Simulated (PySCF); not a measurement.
**AgH (SMILES [AgH]): HF/3-21G**

Aim: the energy change on altering one bond length of AgH at HF/3-21G, from 2 runs. Input form: a Python script.

The results are computed with PySCF 2.14.0.

2 further runs of the same task are left out: 2 set aside as unsound or not needed.

**What is known from experiment.**

Molecular spectroscopy gives the constants of the ¹Σ⁺ ground state. A compiled set has an equilibrium bond length rₑ of 1.618 Å, a rotational constant Bₑ of 6.449 cm⁻¹ and a harmonic frequency ωₑ of 1760 cm⁻¹ [3]. The bond length and the rotational constant agree with each other for the ordinary hydrogen isotope and amount to a single test of the geometry. The frequency is the harmonic one, to be set beside a calculated harmonic value and not beside an anharmonic fundamental.

Ultraviolet spectroscopy is the basis of another compiled equilibrium distance, 1.617 Å [4]. A third reference work gives the bond length as 1.61 Å [1].

Spectroscopy also characterises the excited A ¹Σ⁺ state, for which the compiled constants are rₑ = 1.64 Å and ωₑ = 1663 cm⁻¹ [3]. Excitation thus lengthens the bond by about 0.02 Å and lowers the harmonic frequency by 97 cm⁻¹.

For the energy of the bond, the compiled dissociation energies are 53 ± 2 kcal/mol [1] and, from the ground state, 53.2 ± 1.5 kcal/mol [2]. They probably refer to dissociation from the lowest vibrational level. In that case the calculated depth of the potential well must be reduced by the zero-point energy, about 2.5 kcal/mol, before it is compared with them; this correction is larger than either stated uncertainty.

Sources

[1] a printed reference work, on relativistic effects in heavy metal hydrides and dimers
[2] a printed reference work, on bonding in diatomic transition metal molecules
[3] a printed reference work, on spectroscopic constants of diatomic molecules
[4] a printed reference work, on gas-phase structures of small inorganic molecules

This is context; the session makes no direct comparison.

## Step 1: Starting point

The species is AgH (2 atoms), meant as a singlet with charge 0. As SMILES, `[AgH]`. Geometry: the measured bond length.

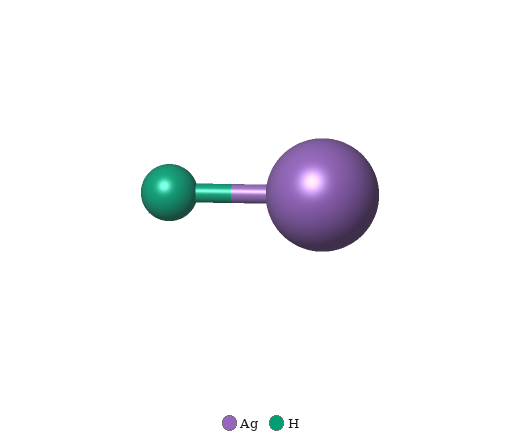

The structure, seen from a chosen angle (silver purple, hydrogen teal).

## Step 2: A single-point energy at HF/3-21G

Input file input.py:

```python
from pyscf import gto

mol = gto.Mole()
mol.atom = 'Ag 0.000000 0.000000 0.000000; H 0.000000 0.000000 1.618100'
mol.verbose = 3
mol.max_memory = 1860
mol.basis = '3-21g'
mol.build()

hf = mol.RHF()
hf.conv_tol = 1e-10
hf.kernel()
if not hf.converged:
    hf = hf.newton().run(hf.mo_coeff, hf.mo_occ)

energy = hf.e_tot
print('Final energy', energy)
```

Launch:

```
$ OMP_NUM_THREADS=1 python input.py
```

The log of the run:

```text
converged SCF energy = -5174.01627861834
Final energy -5174.016278618345
```

Wall time 0.85 s (1 thread of Arm Neoverse V1, shared host); peak memory 0.12 GiB.

## Step 3: The distorted shape at the same level

Input file job.py:

```python
from pyscf import gto, scf

mol = gto.M(
    atom=[
    ('Ag', (0.000000, 0.000000, -0.242700)),
    ('H', (0.000000, 0.000000, 1.618100)),
],
    verbose=4,
    basis='3-21g',
    spin=0,
    max_memory=1860,
)

mf = scf.RHF(mol)
mf.conv_tol = 1e-10
mf.kernel()
if not mf.converged:
    mf = mf.newton().run(mf.mo_coeff, mf.mo_occ)

energy = mf.e_tot
print(f'total energy: {energy:.8f} hartree')
```

Launch:

```
$ OMP_NUM_THREADS=1 python job.py
```

The log of the run:

```text
PySCF version 2.14.0

[INPUT] num. atoms = 2
[INPUT] num. electrons = 48
[INPUT] charge = 0
[INPUT] spin (= nelec alpha-beta = 2S) = 0
[INPUT] symmetry False subgroup None
[INPUT] Mole.unit = angstrom
[INPUT] Symbol           X                Y                Z      unit          X                Y                Z       unit  Magmom
[INPUT]  1 Ag     0.000000000000   0.000000000000  -0.242700000000 AA    0.000000000000   0.000000000000  -0.458636530432 Bohr   0.0
[INPUT]  2 H      0.000000000000   0.000000000000   1.618100000000 AA    0.000000000000   0.000000000000   3.057765842159 Bohr   0.0

nuclear repulsion = 13.3659334228504
number of shells = 16
number of NR pGTOs = 84
number of NR cGTOs = 38
basis = 3-21g
ecp = {}

******** <class 'pyscf.scf.hf.RHF'> ********
method = RHF
initial guess = minao
damping factor = 0
level_shift factor = 0
DIIS = <class 'pyscf.scf.diis.CDIIS'>
diis_start_cycle = 1
diis_space = 8
diis_damp = 0
SCF conv_tol = 1e-10
SCF conv_tol_grad = None
SCF max_cycles = 50
direct_scf = True
direct_scf_tol = 1e-13
Set gradient conv threshold to 1e-05
Initial guess from minao.
init E= -5164.09445839238
  HOMO = -0.290069089779108  LUMO = -0.05587545400328  gap/eV = 6.37273
cycle= 1 E= -5174.00477882178  delta_E= -9.91  |g|= 0.308  |ddm|= 0.925
  HOMO = -0.277137347728795  LUMO = 0.00688151773598311  gap/eV = 7.72855
cycle= 2 E= -5174.01643670957  delta_E= -0.0117  |g|= 0.155  |ddm|= 0.321
  HOMO = -0.290100679607677  LUMO = 0.00392666175067613  gap/eV = 8.00089
cycle= 3 E= -5174.01991857141  delta_E= -0.00348  |g|= 0.0124  |ddm|= 0.11
  HOMO = -0.293760890284986  LUMO = 0.00430024418844122  gap/eV = 8.11066
cycle= 4 E= -5174.02006575495  delta_E= -0.000147  |g|= 0.00382  |ddm|= 0.0313
  HOMO = -0.293205819305706  LUMO = 0.00408779859882835  gap/eV = 8.08977
cycle= 5 E= -5174.02008444054  delta_E= -1.87e-05  |g|= 0.000446  |ddm|= 0.0145
  HOMO = -0.293100000480364  LUMO = 0.00407080866372911  gap/eV = 8.08643
cycle= 6 E= -5174.0200847626  delta_E= -3.22e-07  |g|= 0.000137  |ddm|= 0.00156
  HOMO = -0.293092558906726  LUMO = 0.00407462953465232  gap/eV = 8.08633
cycle= 7 E= -5174.02008479298  delta_E= -3.04e-08  |g|= 3.31e-05  |ddm|= 0.000501
  HOMO = -0.293088271522488  LUMO = 0.00407414721785559  gap/eV = 8.08620
cycle= 8 E= -5174.02008479513  delta_E= -2.15e-09  |g|= 8.62e-06  |ddm|= 0.000161
  HOMO = -0.29308781213486  LUMO = 0.00407370162047838  gap/eV = 8.08618
cycle= 9 E= -5174.02008479528  delta_E= -1.46e-10  |g|= 9.49e-07  |ddm|= 4.75e-05
  HOMO = -0.293087702481638  LUMO = 0.00407359920335537  gap/eV = 8.08617
cycle= 10 E= -5174.02008479527  delta_E= 3.64e-12  |g|= 2.14e-07  |ddm|= 3.61e-06
  HOMO = -0.293087612652566  LUMO = 0.00407359440147181  gap/eV = 8.08617
Extra cycle  E= -5174.02008479527  delta_E= 2.73e-12  |g|= 8.67e-08  |ddm|= 7.95e-07
converged SCF energy = -5174.02008479527
total energy: -5174.02008480 hartree
```

Run time: 0.73 s. Hardware: 1 thread of Arm Neoverse V1, shared host; peak memory 0.12 GiB.

## Step 4: Results

At HF/3-21G:

```
                                                          quantity           value
                                         first shape: total energy  -5174.01628 Eh
                                        first shape: dipole moment          5.03 D
                                          first shape: HOMO energy        -8.14 eV
                                          first shape: LUMO energy         0.29 eV
                                        first shape: HOMO–LUMO gap         8.43 eV
                                     distorted shape: total energy  -5174.02008 Eh
                                    distorted shape: dipole moment          5.62 D
                                      distorted shape: HOMO energy        -7.98 eV
                                      distorted shape: LUMO energy         0.11 eV
                                    distorted shape: HOMO–LUMO gap         8.09 eV
energy change with the Ag1–H2 bond stretched from 1.618 to 1.861 Å       -0.104 eV
```

In words: With the Ag1–H2 bond stretched from 1.618 to 1.861 Å the energy falls by 0.10 eV (2.4 kcal/mol). The first shape isn't relaxed at this level, so the change isn't measured from a minimum. Relativity is left out (first shape) although the molecule holds a heavy atom. Relativity is left out (distorted shape) although the molecule holds a heavy atom.
